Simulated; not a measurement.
# Cl2: the potential curve near its minimum, part 1 of 3

The task, for Cl2: the potential curve near its minimum.

Method: the levels named in each step.

**What was measured.**

Molecular chlorine, $\mathrm{Cl_2}$: measured properties

Chlorine is a diatomic gas under ordinary conditions. The values below are compiled ones from reference works and describe the gaseous molecule.

Spectroscopy gives an equilibrium bond length of $0.1989\ \mathrm{nm}$ [7]. Another compilation has $1.99\ \text{Å}$ [2], and an old value from band spectra is $1.98\ \text{Å}$ [8]. The harmonic constant of the stretching vibration is listed as $559.7\ \mathrm{cm^{-1}}$ [2]. An older spectroscopic value of $564.9\ \mathrm{cm^{-1}}$ [7] is doubtful, since it lies above the usual harmonic constant of about $560\ \mathrm{cm^{-1}}$, and the observed fundamental is lower still.

The spectroscopic dissociation energy $D_0$ is $2.481\ \mathrm{eV}$ [7]. The bond dissociation energy at $298\ \mathrm{K}$, from thermochemical data, is $58.2\ \mathrm{kcal/mol}$ [5], or about $2.5\ \mathrm{eV}$; the same figure is also tabulated simply as the bond energy [6]. The value at $298\ \mathrm{K}$ is expected to exceed $D_0$ by about $0.04\ \mathrm{eV}$, because it includes the thermal enthalpy of the atoms and the molecule. A static calculation without spin-orbit coupling should give a well deeper than $D_0$ by roughly $0.1\ \mathrm{eV}$, about one third of it from zero-point energy and the rest from the spin-orbit lowering of the two free atoms.

The first ionization energy is given as $11.48 \pm 0.01\ \mathrm{eV}$ [1] and as $11.50\ \mathrm{eV}$ [2]. For the electron affinity there are two older values, $2.44\ \mathrm{eV}$ [13] and $2.5\ \mathrm{eV}$ [12]. Both are close to the accepted adiabatic affinity of about $2.4\ \mathrm{eV}$; the vertical affinity is much smaller, as the bond lengthens considerably in the anion.

The mean polarizability volume is $4.50\ \text{Å}^3$ from molar refraction [11]. Other compiled values are $4.6 \times 10^{-30}\ \mathrm{m^3}$ [10] and an older $46.1 \times 10^{-25}\ \mathrm{cm^3}$ [9], which agree with each other at about $4.6\ \text{Å}^3$.

The molar heat capacity of the gas at constant pressure is $34.13\ \mathrm{J\,K^{-1}\,mol^{-1}}$ at $288.15\ \mathrm{K}$ and $1\ \mathrm{atm}$ [4]. At constant volume it is $6.01\ \mathrm{cal\,K^{-1}\,mol^{-1}}$ at room temperature [3], slightly below the usual value of roughly $6.1$ in the same unit.

Sources

[1] a printed reference work, on ionization potentials of molecular species
[2] a printed reference work, on atomic polarizabilities and spectroscopic constants of diatomic molecules
[3] a printed reference work, on kinetic theory and specific heats of gases
[4] a printed reference work, on heat capacities of gases and energy equipartition
[5] a printed reference work, on bond dissociation energies of gaseous molecules
[6] a printed reference work, on lone pairs, electronegativity and diatomic bond energies
[7] a printed reference work, on molecular spectroscopy data for small molecules
[8] a printed reference work, on interatomic potentials and constants of diatomic molecules
[9] a printed reference work, on high-pressure gas chromatography with supercritical mobile phases
[10] a printed reference work, on induced dipole interactions and molecular polarizabilities
[11] a printed reference work, on dipole moments and polarizabilities of small molecules
[12] a printed reference work, on ionization and excitation processes in gas plasmas
[13] a printed reference work, on molecular dipole moments, polarizabilities and electron affinities

The values used for the comparison:

A printed reference work, textbook reports, for the gas of Cl2: rotational constant 0.2439 cm⁻¹.

The results are compared with them further down.

### 1 The starting structure

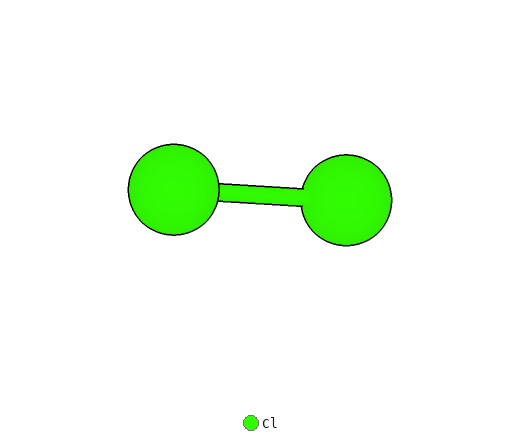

The starting structure, seen from a chosen angle (chlorine green).

Structure file:

```xyz
2

Cl    0.0000    0.0000    0.0000
Cl    0.0000    0.0000    2.0166
```

### 2 A rough first relaxation, PBE-D4/def2-SVP

This run stands in another session on the same molecule. It ended at:

```xyz
2

Cl    0.0000    0.0000   -0.0183
Cl    0.0000    0.0000    2.0350
```

### 3 Relaxation, PBE0-D4/def2-TZVPP

This run stands in another session on the same molecule. It ended at:

```xyz
2

Cl    0.0000    0.0000    0.0172
Cl    0.0000    0.0000    1.9994
```

### 4 Bond length 1.7443 Å, PBE0-D4/def2-QZVPP

Input file input.yaml:

```yaml
crystal:
  periodic: [false, false, false]
  atoms:
    - { symbol: Cl, position_ang: [0.0, 0.0, 0.0] }
    - { symbol: Cl, position_ang: [0.0, 0.0, 1.7443] }
basis:
  gaussian: { orbitals: def2-QZVPP.json }
hamiltonian:
  xc: pbe0
  dispersion: d4
```

The run is started by

```sh
$ dft run input.yaml --threads 2 --pin off --max-ram 5120MiB --backend cpu --events-out ev --progress --plain --runs-dir out
```

The log of the run, shortened:

```text
Warning: RAYON_NUM_THREADS=2 ignored (pool sized by the plan → 2); use --threads N
[...]
Functional definition: PBE0
[...]
732 factors; their error is unknown
[...]
mean field -25036.79189554 eV, -920.0851316141 hartree, gradient 1.3e-5 eV, S^2 0.000000; 0 other end points of the search recorded, 0 dependent functions left out
reference -25036.79191657 eV, -920.0851323869 hartree; 17, 17 occupied and 123, 123 virtual orbitals, 732 factors
Total energy: -25036.81703633 eV, -920.0860555210 hartree
```

It took 0.96 s on 2 threads of Arm Neoverse V2, shared host; peak memory 0.2 GiB.

### 5 Bond length 1.8236 Å, PBE0-D4/def2-QZVPP

input.yaml, as its differences from that of step 4:

```diff
@@ -4,3 +4,3 @@
     - { symbol: Cl, position_ang: [0.0, 0.0, 0.0] }
-    - { symbol: Cl, position_ang: [0.0, 0.0, 1.7443] }
+    - { symbol: Cl, position_ang: [0.0, 0.0, 1.8236] }
 basis:
```

The run is started by

```sh
$ dft run input.yaml --threads 2 --pin off --max-ram 5120MiB --backend cpu --events-out ev --progress --plain --runs-dir out
```

The log of the run, shortened:

```text
Warning: RAYON_NUM_THREADS=2 ignored (pool sized by the plan → 2); use --threads N
[...]
[... 1 set-up line as earlier in the session ...]
[...]
732 factors; their error is unknown
[...]
mean field -25037.33644862 eV, -920.1051435704 hartree, gradient 1.1e-5 eV, S^2 0.000000; 0 other end points of the search recorded, 0 dependent functions left out
reference -25037.33646989 eV, -920.1051443522 hartree; 17, 17 occupied and 123, 123 virtual orbitals, 732 factors
Total energy: -25037.36155678 eV, -920.1060662784 hartree
```

It took 0.87 s on 2 threads of Arm Neoverse V2, shared host; peak memory 0.2 GiB.

### 6 Bond length 1.893 Å, PBE0-D4/def2-QZVPP

input.yaml, as its differences from that of step 5:

```diff
@@ -4,3 +4,3 @@
     - { symbol: Cl, position_ang: [0.0, 0.0, 0.0] }
-    - { symbol: Cl, position_ang: [0.0, 0.0, 1.8236] }
+    - { symbol: Cl, position_ang: [0.0, 0.0, 1.893] }
 basis:
```

The run is started by

```sh
$ dft run input.yaml --threads 2 --pin off --max-ram 5120MiB --backend cpu --events-out ev --progress --plain --runs-dir out
```

The log of the run, shortened:

```text
Warning: RAYON_NUM_THREADS=2 ignored (pool sized by the plan → 2); use --threads N
[...]
[... 1 set-up line as earlier in the session ...]
[...]
732 factors; their error is unknown
[...]
mean field -25037.58143605 eV, -920.1141466926 hartree, gradient 1.1e-5 eV, S^2 0.000000; 0 other end points of the search recorded, 0 dependent functions left out
reference -25037.58145748 eV, -920.1141474801 hartree; 17, 17 occupied and 123, 123 virtual orbitals, 732 factors
Total energy: -25037.60650866 eV, -920.1150680941 hartree
```

Wall time 0.87 s (2 threads of Arm Neoverse V2, shared host); peak memory 0.2 GiB.

### 7 Bond length 1.9425 Å, PBE0-D4/def2-QZVPP

input.yaml, as its differences from that of step 6:

```diff
@@ -4,3 +4,3 @@
     - { symbol: Cl, position_ang: [0.0, 0.0, 0.0] }
-    - { symbol: Cl, position_ang: [0.0, 0.0, 1.893] }
+    - { symbol: Cl, position_ang: [0.0, 0.0, 1.9425] }
 basis:
```

The run is started by

```sh
$ dft run input.yaml --threads 2 --pin off --max-ram 5120MiB --backend cpu --events-out ev --progress --plain --runs-dir out
```

The log of the run, shortened:

```text
Warning: RAYON_NUM_THREADS=2 ignored (pool sized by the plan → 2); use --threads N
[...]
[... 1 set-up line as earlier in the session ...]
[...]
732 factors; their error is unknown
[...]
mean field -25037.65810526 eV, -920.1169642342 hartree, gradient 1.3e-5 eV, S^2 0.000000; 0 other end points of the search recorded, 0 dependent functions left out
reference -25037.65812679 eV, -920.1169650252 hartree; 17, 17 occupied and 123, 123 virtual orbitals, 732 factors
Total energy: -25037.68314787 eV, -920.1178845331 hartree
```

Wall time 0.95 s (2 threads of Arm Neoverse V2, shared host); peak memory 0.2 GiB.

### 8 Bond length 1.9822 Å, PBE0-D4/def2-QZVPP

input.yaml, as its differences from that of step 7:

```diff
@@ -4,3 +4,3 @@
     - { symbol: Cl, position_ang: [0.0, 0.0, 0.0] }
-    - { symbol: Cl, position_ang: [0.0, 0.0, 1.9425] }
+    - { symbol: Cl, position_ang: [0.0, 0.0, 1.9822] }
 basis:
```

The run is started by

```sh
$ dft run input.yaml --threads 2 --pin off --max-ram 5120MiB --backend cpu --events-out ev --progress --plain --runs-dir out
```

The log of the run, shortened:

```text
Warning: RAYON_NUM_THREADS=2 ignored (pool sized by the plan → 2); use --threads N
[...]
[... 1 set-up line as earlier in the session ...]
[...]
732 factors; their error is unknown
[...]
mean field -25037.67329285 eV, -920.1175223679 hartree, gradient 1.3e-5 eV, S^2 0.000000; 0 other end points of the search recorded, 0 dependent functions left out
reference -25037.67331445 eV, -920.1175231614 hartree; 17, 17 occupied and 123, 123 virtual orbitals, 732 factors
Total energy: -25037.69830825 eV, -920.1184416666 hartree
```

Wall time 0.88 s (2 threads of Arm Neoverse V2, shared host); peak memory 0.2 GiB.

### 9 Bond length 2.0317 Å, PBE0-D4/def2-QZVPP

input.yaml, as its differences from that of step 8:

```diff
@@ -4,3 +4,3 @@
     - { symbol: Cl, position_ang: [0.0, 0.0, 0.0] }
-    - { symbol: Cl, position_ang: [0.0, 0.0, 1.9822] }
+    - { symbol: Cl, position_ang: [0.0, 0.0, 2.0317] }
 basis:
```

The run is started by

```sh
$ dft run input.yaml --threads 2 --pin off --max-ram 5120MiB --backend cpu --events-out ev --progress --plain --runs-dir out
```

The log of the run, shortened:

```text
Warning: RAYON_NUM_THREADS=2 ignored (pool sized by the plan → 2); use --threads N
[...]
[... 1 set-up line as earlier in the session ...]
[...]
732 factors; their error is unknown
[...]
mean field -25037.64573343 eV, -920.1165095776 hartree, gradient 1.5e-5 eV, S^2 0.000000; 0 other end points of the search recorded, 0 dependent functions left out
reference -25037.64575510 eV, -920.1165103741 hartree; 17, 17 occupied and 123, 123 virtual orbitals, 732 factors
Total energy: -25037.67071053 eV, -920.1174274692 hartree
```

Wall time 0.88 s (2 threads of Arm Neoverse V2, shared host); peak memory 0.2 GiB.

### 10 Bond length 2.0912 Å, PBE0-D4/def2-QZVPP

input.yaml, as its differences from that of step 9:

```diff
@@ -4,3 +4,3 @@
     - { symbol: Cl, position_ang: [0.0, 0.0, 0.0] }
-    - { symbol: Cl, position_ang: [0.0, 0.0, 2.0317] }
+    - { symbol: Cl, position_ang: [0.0, 0.0, 2.0912] }
 basis:
```

The run is started by

```sh
$ dft run input.yaml --threads 2 --pin off --max-ram 5120MiB --backend cpu --events-out ev --progress --plain --runs-dir out
```

The log of the run, shortened:

```text
Warning: RAYON_NUM_THREADS=2 ignored (pool sized by the plan → 2); use --threads N
[...]
[... 1 set-up line as earlier in the session ...]
[...]
732 factors; their error is unknown
[...]
mean field -25037.55874423 eV, -920.1133127836 hartree, gradient 1.4e-5 eV, S^2 0.000000; 0 other end points of the search recorded, 0 dependent functions left out
reference -25037.55876600 eV, -920.1133135835 hartree; 17, 17 occupied and 123, 123 virtual orbitals, 732 factors
Total energy: -25037.58366815 eV, -920.1142287209 hartree
```

Wall time 0.95 s (2 threads of Arm Neoverse V2, shared host); peak memory 0.2 GiB.

### 11 Bond length 2.1606 Å, PBE0-D4/def2-QZVPP

input.yaml, as its differences from that of step 10:

```diff
@@ -4,3 +4,3 @@
     - { symbol: Cl, position_ang: [0.0, 0.0, 0.0] }
-    - { symbol: Cl, position_ang: [0.0, 0.0, 2.0912] }
+    - { symbol: Cl, position_ang: [0.0, 0.0, 2.1606] }
 basis:
```

The run is started by

```sh
$ dft run input.yaml --threads 2 --pin off --max-ram 5120MiB --backend cpu --events-out ev --progress --plain --runs-dir out
```

The log of the run, shortened:

```text
Warning: RAYON_NUM_THREADS=2 ignored (pool sized by the plan → 2); use --threads N
[...]
[... 1 set-up line as earlier in the session ...]
[...]
732 factors; their error is unknown
[...]
mean field -25037.40217168 eV, -920.1075588483 hartree, gradient 1.3e-5 eV, S^2 0.000000; 0 other end points of the search recorded, 0 dependent functions left out
reference -25037.40219355 eV, -920.1075596524 hartree; 17, 17 occupied and 123, 123 virtual orbitals, 732 factors
Total energy: -25037.42702231 eV, -920.1084720923 hartree
```

It took 0.92 s on 2 threads of Arm Neoverse V2, shared host; peak memory 0.2 GiB.

### 12 Bond length 2.2597 Å, PBE0-D4/def2-QZVPP

input.yaml, as its differences from that of step 11:

```diff
@@ -4,3 +4,3 @@
     - { symbol: Cl, position_ang: [0.0, 0.0, 0.0] }
-    - { symbol: Cl, position_ang: [0.0, 0.0, 2.1606] }
+    - { symbol: Cl, position_ang: [0.0, 0.0, 2.2597] }
 basis:
```

The run is started by

```sh
$ dft run input.yaml --threads 2 --pin off --max-ram 5120MiB --backend cpu --events-out ev --progress --plain --runs-dir out
```

The log of the run, shortened:

```text
Warning: RAYON_NUM_THREADS=2 ignored (pool sized by the plan → 2); use --threads N
[...]
[... 1 set-up line as earlier in the session ...]
[...]
732 factors; their error is unknown
[...]
mean field -25037.11090734 eV, -920.0968550814 hartree, gradient 1.4e-5 eV, S^2 0.000000; 0 other end points of the search recorded, 0 dependent functions left out
reference -25037.11092938 eV, -920.0968558913 hartree; 17, 17 occupied and 123, 123 virtual orbitals, 732 factors
Total energy: -25037.13562822 eV, -920.0977635569 hartree
```

It took 0.9 s on 2 threads of Arm Neoverse V2, shared host; peak memory 0.2 GiB.

### 13 Bond length 1.7443 Å, PBE-D4/def2-QZVPP

Input file input.yaml:

```yaml
crystal:
  periodic: [false, false, false]
  atoms:
    - { symbol: Cl, position_ang: [0.0, 0.0, 0.0] }
    - { symbol: Cl, position_ang: [0.0, 0.0, 1.7443] }
basis:
  gaussian: { orbitals: def2-QZVPP.json }
hamiltonian:
  xc: pbe
  dispersion: d4
```

The run is started by

```sh
$ dft run input.yaml --threads 2 --pin off --max-ram 5120MiB --backend cpu --events-out ev --progress --plain --runs-dir out
```

The log of the run, shortened:

```text
Warning: RAYON_NUM_THREADS=2 ignored (pool sized by the plan → 2); use --threads N
[...]
Functional definition: PBE
[...]
660 factors; their error is unknown
[...]
mean field -25034.87771754 eV, -920.0147868701 hartree, gradient 2.0e-5 eV, S^2 0.000000; 0 other end points of the search recorded, 0 dependent functions left out
reference -25034.87774445 eV, -920.0147878587 hartree; 17, 17 occupied and 123, 123 virtual orbitals, 660 factors
Total energy: -25034.90824858 eV, -920.0159088651 hartree
```

It took 0.67 s on 2 threads of Arm Neoverse V2, shared host; peak memory 0.13 GiB.

### 14 Bond length 1.8236 Å, PBE-D4/def2-QZVPP

input.yaml, as its differences from that of step 13:

```diff
@@ -4,3 +4,3 @@
     - { symbol: Cl, position_ang: [0.0, 0.0, 0.0] }
-    - { symbol: Cl, position_ang: [0.0, 0.0, 1.7443] }
+    - { symbol: Cl, position_ang: [0.0, 0.0, 1.8236] }
 basis:
```

The run is started by

```sh
$ dft run input.yaml --threads 2 --pin off --max-ram 5120MiB --backend cpu --events-out ev --progress --plain --runs-dir out
```

The log of the run, shortened:

```text
Warning: RAYON_NUM_THREADS=2 ignored (pool sized by the plan → 2); use --threads N
[...]
[... 1 set-up line as earlier in the session ...]
[...]
660 factors; their error is unknown
[...]
mean field -25035.45308419 eV, -920.0359312046 hartree, gradient 1.9e-5 eV, S^2 0.000000; 0 other end points of the search recorded, 0 dependent functions left out
reference -25035.45311135 eV, -920.0359322026 hartree; 17, 17 occupied and 123, 123 virtual orbitals, 660 factors
Total energy: -25035.48356123 eV, -920.0370512148 hartree
```

It took 0.61 s on 2 threads of Arm Neoverse V2, shared host; peak memory 0.13 GiB.

### 15 Bond length 1.893 Å, PBE-D4/def2-QZVPP

input.yaml, as its differences from that of step 14:

```diff
@@ -4,3 +4,3 @@
     - { symbol: Cl, position_ang: [0.0, 0.0, 0.0] }
-    - { symbol: Cl, position_ang: [0.0, 0.0, 1.8236] }
+    - { symbol: Cl, position_ang: [0.0, 0.0, 1.893] }
 basis:
```

The run is started by

```sh
$ dft run input.yaml --threads 2 --pin off --max-ram 5120MiB --backend cpu --events-out ev --progress --plain --runs-dir out
```

The log of the run, shortened:

```text
Warning: RAYON_NUM_THREADS=2 ignored (pool sized by the plan → 2); use --threads N
[...]
[... 1 set-up line as earlier in the session ...]
[...]
660 factors; their error is unknown
[...]
mean field -25035.72923984 eV, -920.0460797374 hartree, gradient 5.7e-5 eV, S^2 0.000000; 0 other end points of the search recorded, 0 dependent functions left out
reference -25035.72926718 eV, -920.0460807420 hartree; 17, 17 occupied and 123, 123 virtual orbitals, 660 factors
Total energy: -25035.75965820 eV, -920.0471975915 hartree
```

It took 0.63 s on 2 threads of Arm Neoverse V2, shared host; peak memory 0.13 GiB.

### 16 Bond length 1.9425 Å, PBE-D4/def2-QZVPP

input.yaml, as its differences from that of step 15:

```diff
@@ -4,3 +4,3 @@
     - { symbol: Cl, position_ang: [0.0, 0.0, 0.0] }
-    - { symbol: Cl, position_ang: [0.0, 0.0, 1.893] }
+    - { symbol: Cl, position_ang: [0.0, 0.0, 1.9425] }
 basis:
```

The run is started by

```sh
$ dft run input.yaml --threads 2 --pin off --max-ram 5120MiB --backend cpu --events-out ev --progress --plain --runs-dir out
```

The log of the run, shortened:

```text
Warning: RAYON_NUM_THREADS=2 ignored (pool sized by the plan → 2); use --threads N
[...]
[... 1 set-up line as earlier in the session ...]
[...]
660 factors; their error is unknown
[...]
mean field -25035.82996225 eV, -920.0497812177 hartree, gradient 6.7e-5 eV, S^2 0.000000; 0 other end points of the search recorded, 0 dependent functions left out
reference -25035.82998970 eV, -920.0497822263 hartree; 17, 17 occupied and 123, 123 virtual orbitals, 660 factors
Total energy: -25035.86033121 eV, -920.0508972562 hartree
```

Run time: 0.61 s. Hardware: 2 threads of Arm Neoverse V2, shared host; peak memory 0.13 GiB.

### 17 Bond length 1.9822 Å, PBE-D4/def2-QZVPP

input.yaml, as its differences from that of step 16:

```diff
@@ -4,3 +4,3 @@
     - { symbol: Cl, position_ang: [0.0, 0.0, 0.0] }
-    - { symbol: Cl, position_ang: [0.0, 0.0, 1.9425] }
+    - { symbol: Cl, position_ang: [0.0, 0.0, 1.9822] }
 basis:
```

The run is started by

```sh
$ dft run input.yaml --threads 2 --pin off --max-ram 5120MiB --backend cpu --events-out ev --progress --plain --runs-dir out
```

The log of the run, shortened:

```text
Warning: RAYON_NUM_THREADS=2 ignored (pool sized by the plan → 2); use --threads N
[...]
[... 1 set-up line as earlier in the session ...]
[...]
660 factors; their error is unknown
[...]
mean field -25035.86528272 eV, -920.0510792209 hartree, gradient 7.6e-5 eV, S^2 0.000000; 0 other end points of the search recorded, 0 dependent functions left out
reference -25035.86531025 eV, -920.0510802326 hartree; 17, 17 occupied and 123, 123 virtual orbitals, 660 factors
Total energy: -25035.89560694 eV, -920.0521936154 hartree
```

Run time: 0.62 s. Hardware: 2 threads of Arm Neoverse V2, shared host; peak memory 0.13 GiB.

### 18 Bond length 2.0317 Å, PBE-D4/def2-QZVPP

input.yaml, as its differences from that of step 17:

```diff
@@ -4,3 +4,3 @@
     - { symbol: Cl, position_ang: [0.0, 0.0, 0.0] }
-    - { symbol: Cl, position_ang: [0.0, 0.0, 1.9822] }
+    - { symbol: Cl, position_ang: [0.0, 0.0, 2.0317] }
 basis:
```

The run is started by

```sh
$ dft run input.yaml --threads 2 --pin off --max-ram 5120MiB --backend cpu --events-out ev --progress --plain --runs-dir out
```

The log of the run, shortened:

```text
Warning: RAYON_NUM_THREADS=2 ignored (pool sized by the plan → 2); use --threads N
[...]
[... 1 set-up line as earlier in the session ...]
[...]
660 factors; their error is unknown
[...]
mean field -25035.86364459 eV, -920.0510190210 hartree, gradient 6.5e-5 eV, S^2 0.000000; 0 other end points of the search recorded, 0 dependent functions left out
reference -25035.86367223 eV, -920.0510200365 hartree; 17, 17 occupied and 123, 123 virtual orbitals, 660 factors
Total energy: -25035.89390598 eV, -920.0521311065 hartree
```

Run time: 0.6 s. Hardware: 2 threads of Arm Neoverse V2, shared host; peak memory 0.12 GiB.

### 19 Bond length 2.0912 Å, PBE-D4/def2-QZVPP

input.yaml, as its differences from that of step 18:

```diff
@@ -4,3 +4,3 @@
     - { symbol: Cl, position_ang: [0.0, 0.0, 0.0] }
-    - { symbol: Cl, position_ang: [0.0, 0.0, 2.0317] }
+    - { symbol: Cl, position_ang: [0.0, 0.0, 2.0912] }
 basis:
```

The run is started by

```sh
$ dft run input.yaml --threads 2 --pin off --max-ram 5120MiB --backend cpu --events-out ev --progress --plain --runs-dir out
```

The log of the run, shortened:

```text
Warning: RAYON_NUM_THREADS=2 ignored (pool sized by the plan → 2); use --threads N
[...]
[... 1 set-up line as earlier in the session ...]
[...]
660 factors; their error is unknown
[...]
mean field -25035.80866558 eV, -920.0489985795 hartree, gradient 5.9e-5 eV, S^2 0.000000; 0 other end points of the search recorded, 0 dependent functions left out
reference -25035.80869333 eV, -920.0489995994 hartree; 17, 17 occupied and 123, 123 virtual orbitals, 660 factors
Total energy: -25035.83883992 eV, -920.0501074662 hartree
```

Wall time 0.63 s (2 threads of Arm Neoverse V2, shared host); peak memory 0.13 GiB.

(Continued in part 2 of 3.)
